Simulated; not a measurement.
# One shape, several levels: doublet [Si2]−

Wanted: a comparison of 6 runs (U-r2SCAN/6-31G, U-wB97M-V/6-31G, UB2PLYP/3-21G, UCAM-B3LYP/6-31G, UHSE06/6-31G, UCCSDTQ/6-31G) of doublet [Si2]−. 

The results are computed with an electronic-structure code.

65 further runs of the same task are left out: 32 that didn't finish, 33 set aside as unsound or not needed.

**What is known from experiment.**

Disilicon, Si₂: bond, vibration and ionisation of the free molecule

Si₂ has a triplet ground state, X ³Σg⁻, in which a filled σ orbital and two unpaired electrons in the bonding π orbitals together make up roughly a double bond. Reference works put its equilibrium length at 2.24 Å [2], 2.245 Å [3] and 2.25 Å [4], which agree within rounding. The harmonic frequency ωe of the same state is compiled as 510.9 cm⁻¹ [2] and 511.0 cm⁻¹ [4], from spectroscopic data.

The strength of the bond is less settled: the compiled dissociation energies are 314 kJ/mol [5] and 78.1 kcal/mol [6], the second being higher by about 13 kJ/mol. It also lies above the usual value of about 310 kJ/mol, to which the first is close. A dissociation energy taken at zero kelvin, from the lowest vibrational level to ground-state atoms, is smaller than the well depth from a calculation without spin-orbit coupling by about 7 kJ/mol, of which zero-point motion makes up about 3 and the spin-orbit lowering of the two atoms about 4.

Removing one electron from the dimer takes 7.92 eV, a compiled first ionisation potential [1].

Two excited states are represented by compiled frequencies from electronic absorption of matrix-isolated molecules. The D ³Πu state has ωe = 530 cm⁻¹, for silicon vapour trapped in neon or argon [7], slightly above the ground-state frequency. The H ³Σu⁻ state has only 260 cm⁻¹, at 14 K in a matrix where silane had been photolysed [7], which points to a much softer bond.

Sources

[1] a printed reference work, on ionic radii, ionisation potentials and electron affinities
[2] a printed reference work, on molecular orbitals and spectroscopic parameters of dimers
[3] a printed reference work, on spectroscopic constants of diatomic molecules
[4] a printed reference work, on spectroscopic constants of diatomic molecules
[5] a printed reference work, on melting points, boiling points and bond dissociation energies
[6] a printed reference work, on polar covalent bond energies of small molecules
[7] a printed reference work, on spectra of matrix-isolated diatomic molecules

The runs below aren't set against these values.

## (1) The molecule

The species is [Si2]− (2 atoms), meant as a doublet with charge -1. As SMILES of the parent species, `[Si]=[Si]`. Geometry: relaxed at GFN2-xTB. That shape belongs to the parent species and isn't relaxed for this state.

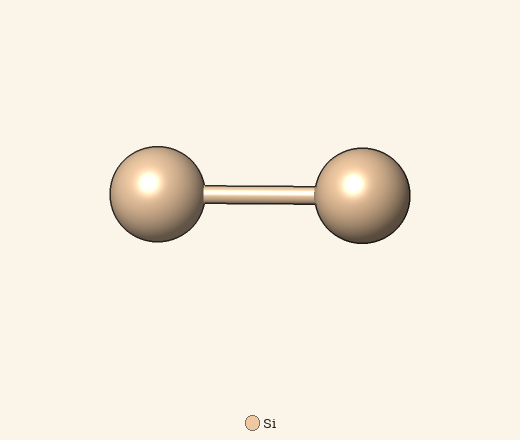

Viewed from a chosen angle; silicon light orange.

## (2) A single-point energy at U-r2SCAN/6-31G (run 1)

File job.yaml:

```yaml
basis:
  gaussian:
    orbitals: 6-31G
crystal:
  periodic: [false, false, false]
  atoms:
    - {symbol: Si, position_ang: [0.000000, 0.000000, 0.000000]}
    - {symbol: Si, position_ang: [0.000000, 0.000000, 2.174210]}
total_charge: -1
magnetization:
  spin_polarized: true
  initial_magnetization: 1
hamiltonian:
  xc: r2scan
accuracy: high
```

Run with:

```console
$ dft run job.yaml --threads 1 --pin off --max-ram 2610MiB --events-out events.jsonl --progress --plain --runs-dir runs
```

Output:

```text
Warning: RAYON_NUM_THREADS=1 ignored (pool sized by the plan → 1); use --threads N
Functional definition: r2SCAN
  name "r2SCAN"
  parameter k0 = 0.174
  parameter k1 = 0.065
  parameter a1 = 4.9479
  exchange = r2scan_x(k0 = k0, k1 = k1, a1 = a1)
  correlation = r2scan_c
504 factors; integrals over basis functions are off by at most 2.8e-9 eV
mean field evaluation 1: about -15750.2361 eV, gradient 2.5e0 eV
mean field evaluation 2: about -15750.2943 eV, gradient 1.1e0 eV
mean field evaluation 4: about -15750.3041 eV, gradient 1.7e-1 eV
mean field evaluation 8: about -15750.3044 eV, gradient 1.6e-3 eV
mean field evaluation 16: about -15750.3445 eV, gradient 5.8e-1 eV
mean field evaluation 32: about -15750.4420 eV, gradient 2.0e-8 eV
mean field evaluation 64: about -15750.3627 eV, gradient 1.3e0 eV
mean field -15750.44195978 eV, -578.8180659888 hartree, gradient 9.9e-9 eV, S^2 0.755001; 5 other end points of the search recorded, 0 dependent functions left out
reference -15750.44196259 eV, -578.8180660922 hartree; 15, 14 occupied and 11, 12 virtual orbitals, 504 factors
Total energy: -15750.44196259 eV, -578.8180660922 hartree
```

Run time: 15 s. Hardware: 1 thread of Arm Neoverse V1, shared host; peak memory 0.19 GiB.

## (3) The energy at U-wB97M-V/6-31G (run 2)

File molecule.yaml:

```yaml
crystal:
  periodic: [false, false, false]
  atoms:
    - {symbol: Si, position_ang: [0.000000, 0.000000, 0.000000]}
    - {symbol: Si, position_ang: [0.000000, 0.000000, 2.174210]}
basis:
  gaussian:
    orbitals: 6-31G
magnetization:
  spin_polarized: true
  initial_magnetization: 1
accuracy: high
total_charge: -1
hamiltonian:
  xc: {name: wB97M-V}
```

Run with:

```console
$ dft run molecule.yaml --threads 1 --pin off --max-ram 2610MiB --events-out events.jsonl --progress --plain --runs-dir runs
```

Output, shortened:

```text
Warning: RAYON_NUM_THREADS=1 ignored (pool sized by the plan → 1); use --threads N
Functional definition: wB97M-V
  name "wB97M-V"
[...]
  gx(w, u) = 1 - cx + cx01*u + cx10*w
  gss(w, u) = css00 + css04*u^4 + css10*w + css20*w^2 + css43*w^4*u^3
  gos(w, u) = cos00 + cos10*w + (cos20 + cos21*u)*w^2 + (cos60 + cos61*u)*w^6
[...]
      + integral(e_c_pw_mod_opposite_spin*gos(b97_w_opposite, b97_u_opposite)) + vv10(b, c)
504 factors; integrals over basis functions are off by at most 2.8e-9 eV
186 factors; integrals over basis functions are off by at most 1.2e-9 eV
[...]
mean field -15750.58418682 eV, -578.8232927363 hartree, gradient 1.2e-8 eV, S^2 0.751720; 5 other end points of the search recorded, 0 dependent functions left out
reference -15750.58418914 eV, -578.8232928215 hartree; 15, 14 occupied and 11, 12 virtual orbitals, 504 factors
Total energy: -15750.58418914 eV, -578.8232928215 hartree
```

It took 45 s on 1 thread of Arm Neoverse V1, shared host; peak memory 0.4 GiB.

Runs 3 to 5 aren't shown in full; the table further down has their settings and results.

## (4) The energy at UCCSDTQ/6-31G (run 6)

File run.yaml:

```yaml
crystal:
  periodic: [false, false, false]
  atoms:
    - symbol: Si
      position_ang: [0.000000, 0.000000, 0.000000]
    - symbol: Si
      position_ang: [0.000000, 0.000000, 2.174210]
basis:
  gaussian: {orbitals: 6-31G}
correlation: {method: ccsdtq, frozen_orbitals: {Si: 5}}
magnetization: {spin_polarized: true, initial_magnetization: 1}
accuracy: high
total_charge: -1
scf: {omitted_lower_state_checks: [cluster_reference, increment]}
```

Run with:

```console
$ dft run run.yaml --threads 1 --pin off --max-ram 2610MiB --events-out events.jsonl --progress --plain --runs-dir runs
```

Output:

```text
Warning: RAYON_NUM_THREADS=1 ignored (pool sized by the plan → 1); use --threads N
[... 17 lines left out ...]
10 core orbitals not correlated: weight in the atoms' cores, before any rotation towards them, 1.000 or more for the frozen orbitals, at most 0.000 for the correlated occupied ones
[... 45 lines left out ...]
Total energy: -15723.91034383 eV, -577.8430470864 hartree
Checks for a lower state left out: cluster_reference, increment
```

Wall time 53 s (1 thread of Arm Neoverse V1, shared host); peak memory 0.44 GiB.

## (5) All runs side by side

| run | level | frozen core orbitals | energy (Eh) | ⟨S²⟩ | wall time |
| --- | --- | --- | --- | --- | --- |
| 1 | U-r2SCAN/6-31G | – | -578.818066 | 0.755 | 15 s |
| 2 | U-wB97M-V/6-31G | – | -578.823293 | 0.752 | 45 s |
| 3 | UB2PLYP/3-21G | 10 | -575.594648 | 0.762 | 7.8 s |
| 4 | UCAM-B3LYP/6-31G | – | -578.860243 | 0.755 | 5.4 s |
| 5 | UHSE06/6-31G | – | -578.613330 | 0.756 | 14 s |
| 6 | UCCSDTQ/6-31G | 10 | -577.843047 | 1.886 | 53 s |

## (6) Outcome

| quantity | value |
| --- | --- |
| run 6: total energy | -577.84305 Eh |
| run 6: correlation energy (10 core orbitals frozen) | -112.3 mEh |
| run 6: ⟨S²⟩ of the reference determinant | 1.886 |
| run 6: T1 diagnostic | 0.149 |

In words: Totals of different functionals can't be ranked against each other. Spin contamination of the reference: run 6 ⟨S²⟩ = 1.89. Where it is this large, the reference is a mixture of spin states, and values that rest on it are in doubt. All runs together took 2.4 min, the longest 53 s.
